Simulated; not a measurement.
**Ni3Pt and its elements: formation energy from the elements, by script**

A script is to give a formation energy from the elements; the system is Ni3Pt and its elements.

Program: an electronic-structure code through its Python package. Level of theory: DFT r2SCAN, plane waves, PAW. These are calculated values, not measurements.

**What was measured.**

From a printed reference work, textbook, for a bulk crystal of Pt at 300 K: lattice constant a 3.9239 Å.

How close the calculation comes is told below.

### Step 1. The system

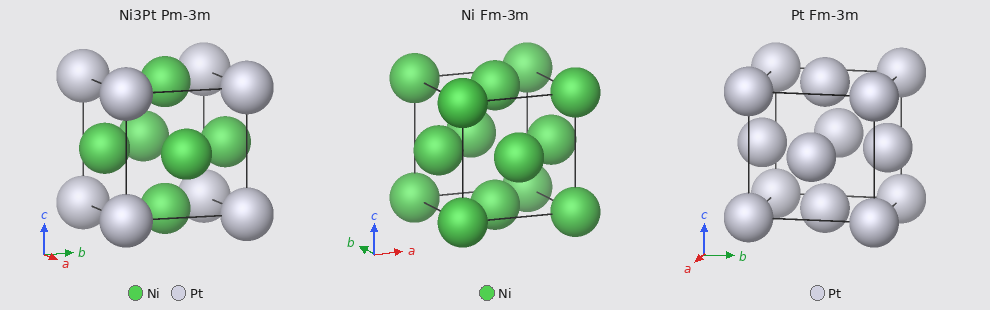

The starting structures, one conventional cell each, each at its own scale.

ni3pt_ni3pt.extxyz, read by the script:

```xyz
4
Lattice="3.62456679 0.0 0.0 0.0 3.62456679 0.0 0.0 0.0 3.62456679" Properties=species:S:1:pos:R:3:initial_magmoms:R:1 pbc="T T T"
Ni    1.81228339    0.00000000    1.81228339  1.50
Ni    0.00000000    1.81228339    1.81228339  1.50
Ni    1.81228339    1.81228339    0.00000000  1.50
Pt    0.00000000    0.00000000    0.00000000  0.00
```

The script reads ni3pt_ni.extxyz:

```xyz
1
Lattice="0.0 1.761935 1.761935 1.761935 0.0 1.761935 1.761935 1.761935 0.0" Properties=species:S:1:pos:R:3:initial_magmoms:R:1 pbc="T T T"
Ni    0.00000000    0.00000000    0.00000000  1.50
```

ni3pt_pt.cif, read by the script:

```cif
data_Pt
_cell_length_a 2.773131
_cell_length_b 2.773131
_cell_length_c 2.773131
_cell_angle_alpha 60.00000
_cell_angle_beta 60.00000
_cell_angle_gamma 60.00000
_symmetry_space_group_name_H-M 'P 1'
_symmetry_Int_Tables_number 1
loop_
_symmetry_equiv_pos_as_xyz
'x, y, z'
loop_
_atom_site_label
_atom_site_type_symbol
_atom_site_fract_x
_atom_site_fract_y
_atom_site_fract_z
Pt1 Pt    0.000000    0.000000    0.000000
```

### Step 2. The code

File formation_ni3pt.py:

```python
'''Is Ni3Pt bound against its elements, after relaxing cells and atoms.'''

from collections import Counter
import warnings

import dft as az
from ase.io import read
import numpy as np

POLARISED = {'Ni3Pt', 'Ni'}


def ground_state(name, crystal):
    calc = (
        crystal.calculation()
        .functional('r2scan')
        .scf(extra_bands=4)
        .basis(550)
        .kpoints(spacing=0.39)
        .occupations('fermi_dirac', width=0.1)
        .stress()  # positive in compression
    )
    if name in POLARISED:
        calc = calc.spin('collinear')
    calc = calc.relax(force_tolerance=0.02, cell=True)
    return calc.run(threads=1, pin='off')


def counts(outcome):
    return Counter(site.symbol for site in outcome.lattice.sites)

def formation_energy(outcome, mu):
    n = counts(outcome)
    return (outcome.report['energy_sigma0_ev'] - sum(k * mu[element] for element, k in n.items())) / sum(n.values())


def volume_per_atom(outcome):
    return abs(np.linalg.det(outcome.lattice.cell_ang)) / len(outcome.lattice.sites)

warnings.simplefilter('ignore')

phases = {}
ni3pt = az.Crystal.from_extxyz('ni3pt_ni3pt.extxyz')
phases['Ni3Pt'] = ni3pt
ni = az.Crystal.from_extxyz('ni3pt_ni.extxyz')
phases['Ni'] = ni
atoms = read('ni3pt_pt.cif')
pt = az.Crystal.from_ase(atoms)
phases['Pt'] = pt

done = {}
for name, crystal in phases.items():
    done[name] = ground_state(name, crystal)
    print(f'{name}: {done[name].report["energy_sigma0_ev"]:.4f} eV, {len(done[name].lattice.sites)} atoms')

# energy of one atom in its reference phase
references = {'Ni': 'Ni', 'Pt': 'Pt'}
mu = {element: done[name].report['energy_sigma0_ev'] / len(done[name].lattice.sites) for element, name in references.items()}

target = done['Ni3Pt']
heat = formation_energy(target, mu)
rows = [(name, len(o.lattice.sites), volume_per_atom(o), formation_energy(o, mu)) for name, o in done.items()]
print('     phase       atoms  V (A^3/atom)  E_form (eV/atom)')
for row in rows:
    print(f'{str(row[0]):>10}  {row[1]:10d}  {row[2]:12.3f}  {row[3]:16.4f}')
```

### Step 3. What the engine is handed

The package turns the script's settings into the engine's input (first run):

```yaml
crystal:
  lattice:
    - [3.62456679, 0.0, 0.0]
    - [0.0, 3.62456679, 0.0]
    - [0.0, 0.0, 3.62456679]
  atoms:
    - { symbol: Ni, position: [0.4999999986205248, 0.0, 0.4999999986205248], spin: 1.5 }
    - { symbol: Ni, position: [0.0, 0.4999999986205248, 0.4999999986205248], spin: 1.5 }
    - { symbol: Ni, position: [0.4999999986205248, 0.4999999986205248, 0.0], spin: 1.5 }
    - { symbol: Pt, position: [0.0, 0.0, 0.0], spin: 0.0 }
basis:
  ecutwfc: 550.0
kpoints:
  mp_grid:
    kspacing: 0.39
hamiltonian:
  xc: r2scan
magnetization:
  spin_polarized: true
scf:
  n_extra_bands: 4
  occupations:
    method: fermi_dirac
    width: 0.1
relax:
  f_tol: 0.02
  cell: {}
output:
  stress: true
```

### Step 4. Launch

Launch:

```
python formation_ni3pt.py
```

The log of the run:

```text
Ni3Pt: -30073.0769 eV, 4 atoms
Ni: -5845.2949 eV, 1 atoms
Pt: -12536.7671 eV, 1 atoms
     phase       atoms  V (A^3/atom)  E_form (eV/atom)
     Ni3Pt           4        11.898           -0.1063
        Ni           1        10.513            0.0000
        Pt           1        15.290            0.0000
```

Run time: 29 s. Hardware: 1 thread of Intel Xeon 6975P-C (Granite Rapids), shared host; peak memory 0.64 GiB.

### Step 5. What changed from run to run

The engine's inputs for the other runs:

Run 2, against run 1:

```diff
@@ -3,3 +3,3 @@
-    - [3.62456679, 0.0, 0.0]
-    - [0.0, 3.62456679, 0.0]
-    - [0.0, 0.0, 3.62456679]
+    - [0.0, 1.761935, 1.761935]
+    - [1.761935, 0.0, 1.761935]
+    - [1.761935, 1.761935, 0.0]
@@ -7,4 +7 @@
-    - { symbol: Ni, position: [0.4999999986205248, 0.0, 0.4999999986205248], spin: 1.5 }
-    - { symbol: Ni, position: [0.0, 0.4999999986205248, 0.4999999986205248], spin: 1.5 }
-    - { symbol: Ni, position: [0.4999999986205248, 0.4999999986205248, 0.0], spin: 1.5 }
-    - { symbol: Pt, position: [0.0, 0.0, 0.0], spin: 0.0 }
+    - { symbol: Ni, position: [0.0, 0.0, 0.0], spin: 1.5 }
```

Run 3, against run 1:

```diff
@@ -3,3 +3,3 @@
-    - [3.62456679, 0.0, 0.0]
-    - [0.0, 3.62456679, 0.0]
-    - [0.0, 0.0, 3.62456679]
+    - [2.773131, 0.0, 0.0]
+    - [1.3865655000000001, 2.4016018940221437, 0.0]
+    - [1.3865655000000001, 0.8005339646740481, 2.264251979964685]
@@ -7,4 +7 @@
-    - { symbol: Ni, position: [0.4999999986205248, 0.0, 0.4999999986205248], spin: 1.5 }
-    - { symbol: Ni, position: [0.0, 0.4999999986205248, 0.4999999986205248], spin: 1.5 }
-    - { symbol: Ni, position: [0.4999999986205248, 0.4999999986205248, 0.0], spin: 1.5 }
-    - { symbol: Pt, position: [0.0, 0.0, 0.0], spin: 0.0 }
+    - { symbol: Pt, position: [0.0, 0.0, 0.0] }
@@ -18,2 +14,0 @@
-magnetization:
-  spin_polarized: true
```

### Step 6. What each run gave

The 3 runs, in the order started:

| run | system | space group at the end | spin polarised | energy (eV/atom) | from the elements (meV/atom) | final volume (Å³/atom) | pressure (GPa) | moment (μB/cell) | SCF cycles in all | CPU time (s) |
| --- | --- | --- | --- | --- | --- | --- | --- | --- | --- | --- |
| 1 | Ni3Pt (4 atoms) | Pm-3m | yes | -7518.2692 | -106.3 | 11.90 | -0.03 | 2.86 | 38 | 17 |
| 2 | Ni (1 atom) | Fm-3m | yes | -5845.2949 | 0.0 | 10.51 | -0.04 | 0.70 | 59 | 7.2 |
| 3 | Pt (1 atom) | Fm-3m | not set | -12536.7671 | 0.0 | 15.29 | 0.00 | 0.00 | 33 | 3.3 |

Energies are extrapolated to zero smearing width, as in the script. Totals carry meaning only in balanced differences at one level of theory.

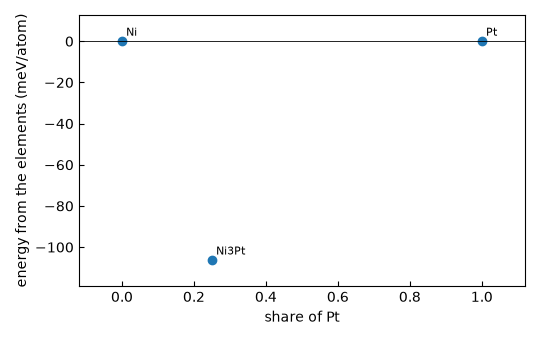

Energy from the elements against composition.

### Step 7. Path of the relaxation of run 1

Step by step:

```
step  E - E(step 1) (eV/cell)  largest force component (eV/Å)  pressure (GPa)  volume (Å³)
   1                   0.0000                          0.0000           -0.15        47.62
   2                   0.0000                          0.0000           -0.03        47.59
   3                   0.0000                          0.0000           -0.03        47.59
```

Step 1 is the start. Step 3 repeats the geometry before it on a plane-wave basis chosen anew for that cell, so its energy need not be comparable with the rows above.

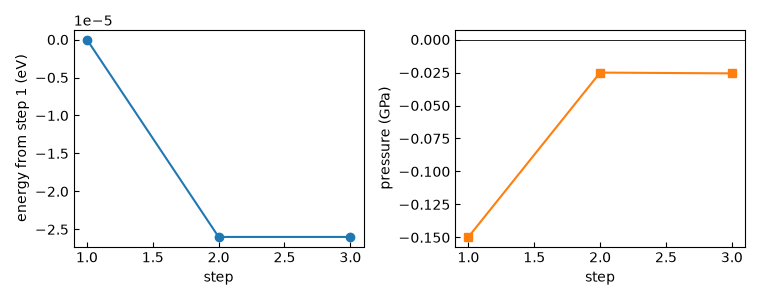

Energy and pressure along the relaxation.

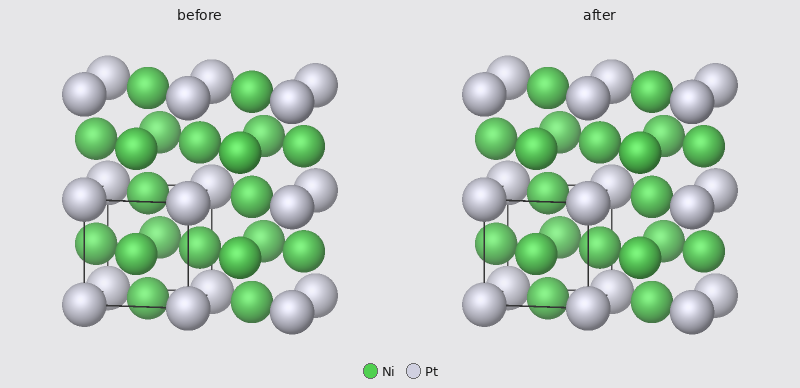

Before and after, at one scale. The change is too small to see at this scale.

|  | before | after | change |
| --- | --- | --- | --- |
| a (Å) | 3.625 | 3.624 | 0.0 % |
| b (Å) | 3.625 | 3.624 | 0.0 % |
| c (Å) | 3.625 | 3.624 | 0.0 % |
| volume (Å³/atom) | 11.90 | 11.90 | -0.1 % |
| shortest distance (Å) | 2.563 | 2.562 | 0.0 % |
| space group (0.01 Å) | Pm-3m | Pm-3m | same |

The run keeps the 48 symmetry operations of the start, so it could not have lowered the symmetry.

### Step 8. The relaxation of run 3, step by step

Relaxation path:

```
step  energy from step 1 (eV/cell)  largest force component (eV/Å)  pressure (GPa)  volume (Å³)
   1                        0.0000                          0.0000            3.86        15.08
   2                        0.0047                          0.0000           -5.95        15.66
   3                       -0.0024                          0.0000           -0.22        15.30
   4                       -0.0024                          0.0000           -0.01        15.29
   5                       -0.0025                          0.0000            0.00        15.29
```

Step 1 is the start. Step 5 repeats the geometry before it on a plane-wave basis chosen anew for that cell, so its energy need not be comparable with the rows above. Step 2 was tried and not accepted.

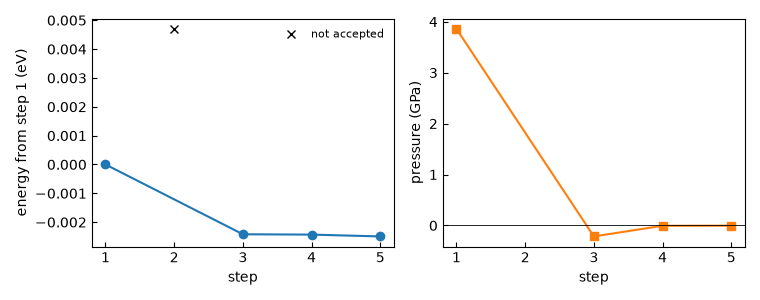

Energy and pressure along the relaxation.

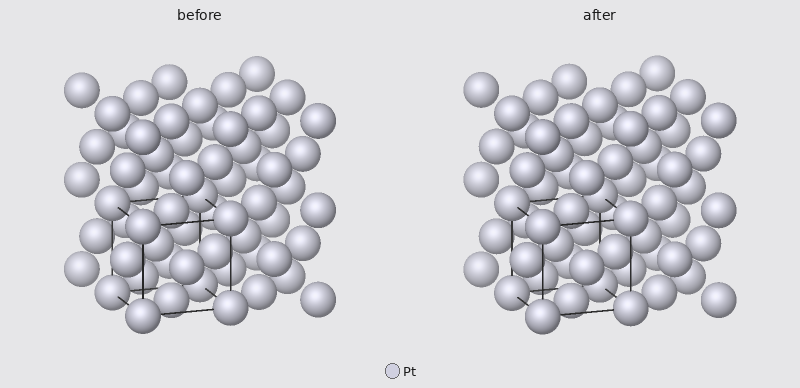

The structure before (left) and after (right) the relaxation, drawn at the same scale. The change is too small to see at this scale.

Lengths and angles in the start's conventional setting:

|  | before | after | change |
| --- | --- | --- | --- |
| a (Å) | 3.922 | 3.940 | +0.5 % |
| b (Å) | 3.922 | 3.940 | +0.5 % |
| c (Å) | 3.922 | 3.940 | +0.5 % |
| volume (Å³/atom) | 15.08 | 15.29 | +1.4 % |
| shortest distance (Å) | 2.773 | 2.786 | +0.5 % |
| space group (0.01 Å) | Fm-3m | Fm-3m | same |

The run keeps the 48 symmetry operations of the start, so it could not have lowered the symmetry.

### Step 9. What came out

| quantity | value |
| --- | --- |
| runs compared | 3 |
| energy of Ni3Pt (run 1) from the elements | -106 meV/atom |

Ni3Pt lies 106 meV/atom below its elements, which says nothing yet of competing compounds. In run 1, the volume shrank by 0.1 % over 1 move, and the space group stayed Pm-3m. Measured lattice constant a of Pt: 3.9239 Å (300 K; a printed reference work, textbook). This calculation gives 3.940 Å (+0.4 %). That is the cell relaxed with r2SCAN, without thermal expansion or zero-point motion. In run 3, the volume grew by 1.4 % over 2 moves, and the space group stayed Fm-3m. Notes:
- For the metals among these cells the mesh is coarse, so their volumes and pressures are rough.
- Spin-orbit coupling, which matters for elements this heavy, is left out.
- r2SCAN tends to overestimate the moments of itinerant magnets.
- The compound is the structure given, not necessarily its lowest; energies are at zero temperature, with no correction for gases. Magnetic phases start from parallel moments and may not end in their lowest magnetic state. A semilocal functional's error on such energies is often 0.05 to 0.1 eV an atom, and 0.1 to 0.3 eV against gases such as O2 or F2.
- The script silences warnings, which a real study should read.
